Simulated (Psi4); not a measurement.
# M06-L/def2-SVPD run of C2HF3 (trifluoroethylene)

What is the vertical ionisation energy of C2HF3 (trifluoroethylene) at M06-L/def2-SVPD? 

Program for the calculation: Psi4 1.11.

1 further run of the same task is left out (set aside as unsound or not needed).

**What is known from experiment.**

A reference work gives 0 K onsets for three dissociative photoionization channels of the gas. Formation of CHF₂⁺ + CF begins at 13.856 ± 0.007 eV, of CF⁺ + CHF₂ at 14.16 ± 0.03 eV, and of CHF⁺ + CF₂ at 14.54 ± 0.02 eV [1]. The first two channels give the same pair of fragments, which requires an atom to migrate between the carbons before the C–C bond breaks, and differ only in which fragment carries the charge, so their separation of 0.30 eV is the amount by which the ionisation energy of CF exceeds that of CHF₂. All three onsets include zero-point energy. The fragments hold less of it than the parent molecule, which places the onsets below purely electronic reaction energies by roughly 0.1–0.3 eV, more than the quoted uncertainties.

The gas-phase enthalpy of formation derived from photoionization onsets is −494.6 ± 4.8 kJ/mol at 0 K and −499.9 ± 4.8 kJ/mol at 298 K [1]. These are one determination expressed at two temperatures, not two independent results.

Reference works also give a first ionisation potential of 10.14 eV [2] and a proton affinity of 699.4 kJ/mol [3], the latter being the enthalpy released when the molecule takes up a proton.

For the magnitude of the electric dipole moment, two reference works give 1.32 D [4] and 1.40 D [5], a difference of 0.08 D, or about 6%. The higher value carries a lower accuracy grade in its source.

Sources

[1] a printed reference work, on dissociative photoionization thermochemistry of fluorinated ethenes
[2] a printed reference work, on ionization potentials of molecular species
[3] a printed reference work, on gas-phase proton affinities of small molecules
[4] a printed reference work, on electric dipole moments of small molecules
[5] a printed reference work, on selected electric dipole moments of small molecules

The runs below aren't set against these values.

### Step 1. The structure to begin with

The species is C2HF3 (6 atoms), meant as a singlet with charge 0. SMILES: `FC=C(F)F`. The coordinates come from a PBE0-D4/def2-TZVP relaxation.

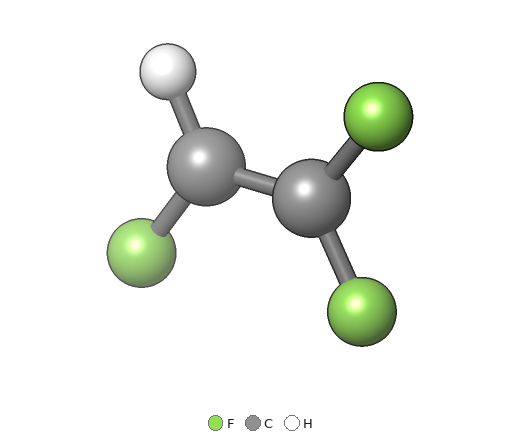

Viewed from a chosen angle; fluorine green, carbon grey, hydrogen white.

### Step 2. Energy and forces at M06-L/def2-SVPD

File input.inp:

```
memory 1600 MB

molecule {
  F
  C 1 1.332299
  C 2 1.320226 1 120.77303
  F 3 1.307647 2 125.15623 1 -0.00329
  F 3 1.312476 4 111.93406 2 179.99605
  H 2 1.079582 3 122.82721 4 -179.99264
  units angstrom
  symmetry c1
}

set reference rks
set puream true
set e_convergence 1e-09
set d_convergence 1e-08
set scf_type pk
set dft_radial_points 99
set dft_spherical_points 590

E, wfn = gradient("m06-l/def2-SVPD", return_wfn=True)
```

The run is started by

```bash
$ psi4 -n 1 input.inp input.out
```

input.out (excerpt; [...] marks lines left out):

```text
[...]
  Running in c1 symmetry.
[...]
  Nuclear repulsion =  173.973909180387977
[...]
  Multiplicity = 1
[...]
  Nalpha       = 20
  Nbeta        = 20
[...]
    Number of basis functions: 117
[...]
   @RKS iter   1:  -375.86456832312354   -7.07503e-02   4.26841e-03 ADIIS/DIIS
[...]
   @RKS iter  12:  -375.97221220910092   -4.12115e-11   7.98512e-09 DIIS
[...]
    Orbital Energies [Eh]
    ---------------------
    Doubly Occupied:
       1A    -24.573519     2A    -24.572668     3A    -24.546005
       4A    -10.244730     5A    -10.160029     6A     -1.277166
       7A     -1.221540     8A     -1.211513     9A     -0.758012
      10A     -0.622645    11A     -0.571712    12A     -0.549435
      13A     -0.508969    14A     -0.491761    15A     -0.438026
      16A     -0.435995    17A     -0.429288    18A     -0.409124
      19A     -0.366669    20A     -0.240640
[...]
  @RKS Final Energy:  -375.97221220910092
   => Energetics <=
    Nuclear Repulsion Energy =            173.9739091803879774
    One-Electron Energy =                -865.2167997150900192
    Two-Electron Energy =                 357.7662496693887419
    DFT Exchange-Correlation Energy =     -42.4955713437876241
    Empirical Dispersion Energy =           0.0000000000000000
    VV10 Nonlocal Energy =                  0.0000000000000000
    Total Energy =                       -375.9722122091009169
[...]
 Multipole Moments:
 ------------------------------------------------------------------------------------
     Multipole            Electronic (a.u.)      Nuclear  (a.u.)        Total (a.u.)
 ------------------------------------------------------------------------------------
 L = 1.  Multiply by 2.5417464519 to convert [e a0] to [Debye]
 Dipole X            :         -0.0001364            0.0002034            0.0000670
 Dipole Y            :         -2.0159048            2.3877713            0.3718665
 Dipole Z            :          0.0221947            0.2459146            0.2681093
 Magnitude           :                                                    0.4584401
[...]
  -Total Gradient:
     Atom            X                  Y                   Z
    ------   -----------------  -----------------  -----------------
       1        0.000000898562    -0.000098494330     0.002712844319
       2       -0.000008753623    -0.006771413304     0.006913944157
       3        0.000005923431     0.007740864472    -0.005428336822
       4        0.000000517158     0.002940133136     0.001520135778
       5       -0.000002780711     0.000068622988    -0.003210628846
       6        0.000004095182    -0.004021397691    -0.002538545691
[...]
```

It took 45 s on 1 thread of Intel Xeon Platinum 8488C (Sapphire Rapids), shared host; peak memory 0.69 GiB.

### Step 3. The doublet cation

File c2hf3.xyz:

```xyz
6
C2HF3
F     -0.886000    -0.775600     1.311900
C     -0.353300     0.181600     0.553600
C      0.342700    -0.121300    -0.526600
F      0.577800    -1.334100    -0.955300
F      0.885500     0.787000    -1.303100
H     -0.524600     1.198400     0.873400
```

File c2hf3.py:

```python
import psi4

psi4.set_memory(1600000000)
psi4.set_num_threads(1)
psi4.core.set_output_file('c2hf3.out', False)

with open('c2hf3.xyz') as f:
    atoms = ''.join(f.readlines()[2:])
m = psi4.geometry('1 2\n' + atoms + 'symmetry c1')

psi4.set_options({
    'basis': 'def2-SVPD',
    'reference': 'uks',
    'puream': True,
    'e_convergence': 1e-09,
    'd_convergence': 1e-08,
    'scf_type': 'pk',
    'dft_radial_points': 99,
    'dft_spherical_points': 590,
    'maxiter': 200,
})

E = psi4.gradient("m06-l", molecule=m)
print('gradient / Eh bohr^-1')
print(E.np.round(6))
for k, v in sorted(psi4.core.scalar_variables().items()):
    print(f'{k:45s} {v:18.10f}')
```

The run is started by

```bash
$ python c2hf3.py
```

c2hf3.out (excerpt; [...] marks lines left out):

```text
[...]
  Running in c1 symmetry.
[...]
  Nuclear repulsion =  173.973934715587177
[...]
  Multiplicity = 2
[...]
  Nalpha       = 20
  Nbeta        = 19
[...]
    Number of basis functions: 117
[...]
   @UKS iter   1:  -375.56082727969294    2.32992e-01   2.60635e-03 DIIS/ADIIS
[...]
   @UKS iter  13:  -375.59484091686880   -6.48015e-12   7.97078e-09 DIIS
[...]
   @S^2 Observed:                7.522201454E-01
[...]
  @UKS Final Energy:  -375.59484091686880
   => Energetics <=
    Nuclear Repulsion Energy =            173.9739347155871769
    One-Electron Energy =                -853.4527227909554767
    Two-Electron Energy =                 345.9688371505196187
    DFT Exchange-Correlation Energy =     -42.0848899920200665
    Empirical Dispersion Energy =           0.0000000000000000
    VV10 Nonlocal Energy =                  0.0000000000000000
    Total Energy =                       -375.5948409168688045
[...]
 Multipole Moments:
 ------------------------------------------------------------------------------------
     Multipole            Electronic (a.u.)      Nuclear  (a.u.)        Total (a.u.)
 ------------------------------------------------------------------------------------
 L = 1.  Multiply by 2.5417464519 to convert [e a0] to [Debye]
 Dipole X            :          0.5263278           -0.7984015           -0.2720737
 Dipole Y            :         -0.9719817            1.8358430            0.8638613
 Dipole Z            :         -0.8594173            1.3244476            0.4650303
 Magnitude           :                                                    1.0181030
[...]
  -Total Gradient:
     Atom            X                  Y                   Z
    ------   -----------------  -----------------  -----------------
       1       -0.024596997192    -0.036094139750     0.035475054796
       2        0.070391500354     0.017355367077    -0.106463285220
       3       -0.085261333057     0.043046455038     0.132644346914
       4        0.013283572176    -0.040551713919    -0.022611095523
       5        0.024519045866     0.026353123457    -0.035915381974
       6        0.001705403387    -0.010230397273    -0.003199366858
[...]
```

Standard output:

```text
gradient / Eh bohr^-1
[[-0.024597 -0.036094  0.035475]
 [ 0.070392  0.017355 -0.106463]
 [-0.085261  0.043046  0.132644]
 [ 0.013284 -0.040552 -0.022611]
 [ 0.024519  0.026353 -0.035915]
 [ 0.001705 -0.01023  -0.003199]]
CURRENT ENERGY                                   -375.5948409169
CURRENT REFERENCE ENERGY                         -375.5948409169
DD SOLVATION ENERGY                                 0.0000000000
DFT FUNCTIONAL TOTAL ENERGY                      -375.5948409169
DFT TOTAL ENERGY                                 -375.5948409169
DFT VV10 ENERGY                                     0.0000000000
DFT XC ENERGY                                     -42.0848899920
GRID ELECTRONS ALPHA                               19.9999998755
GRID ELECTRONS BETA                                18.9999998550
GRID ELECTRONS TOTAL                               38.9999997305
NUCLEAR REPULSION ENERGY                          173.9739347156
ONE-ELECTRON ENERGY                              -853.4527227910
PCM POLARIZATION ENERGY                             0.0000000000
PE ENERGY                                           0.0000000000
SCF ITERATION ENERGY                             -375.5948409169
SCF ITERATIONS                                     13.0000000000
SCF TOTAL ENERGY                                 -375.5948409169
TWO-ELECTRON ENERGY                               345.9688371505
XC GRID RADIAL POINTS                              99.0000000000
XC GRID SPHERICAL POINTS                          590.0000000000
XC GRID TOTAL POINTS                           337940.0000000000
```

It took 67 s on 1 thread of Intel Xeon Platinum 8488C (Sapphire Rapids), shared host; peak memory 0.7 GiB.

### Step 4. What came out

Level: M06-L/def2-SVPD.

```
                                          quantity          value
                       singlet C2HF3: total energy  -375.97221 Eh
                      singlet C2HF3: dipole moment         1.17 D
                        singlet C2HF3: HOMO energy       -6.55 eV
                        singlet C2HF3: LUMO energy       -0.31 eV
                      singlet C2HF3: HOMO–LUMO gap        6.24 eV
           singlet C2HF3: largest force on an atom     0.498 eV/Å
                      doublet cation: total energy  -375.59484 Eh
doublet cation: HOMO energy (highest over α and β)      -15.44 eV
 doublet cation: LUMO energy (lowest over α and β)      -13.99 eV
                              doublet cation: ⟨S²⟩          0.752
          doublet cation: largest force on an atom     8.405 eV/Å
vertical ionisation energy (to the doublet cation)      10.269 eV
```

What this shows: Removing an electron at fixed nuclei costs 10.27 eV (237 kcal/mol). The largest force (singlet C2HF3) is 0.50 eV/Å: the shape isn't a stationary point for this species at this level. The negative HOMO energy of the first species, 6.55 eV, lies 3.72 eV below that difference.
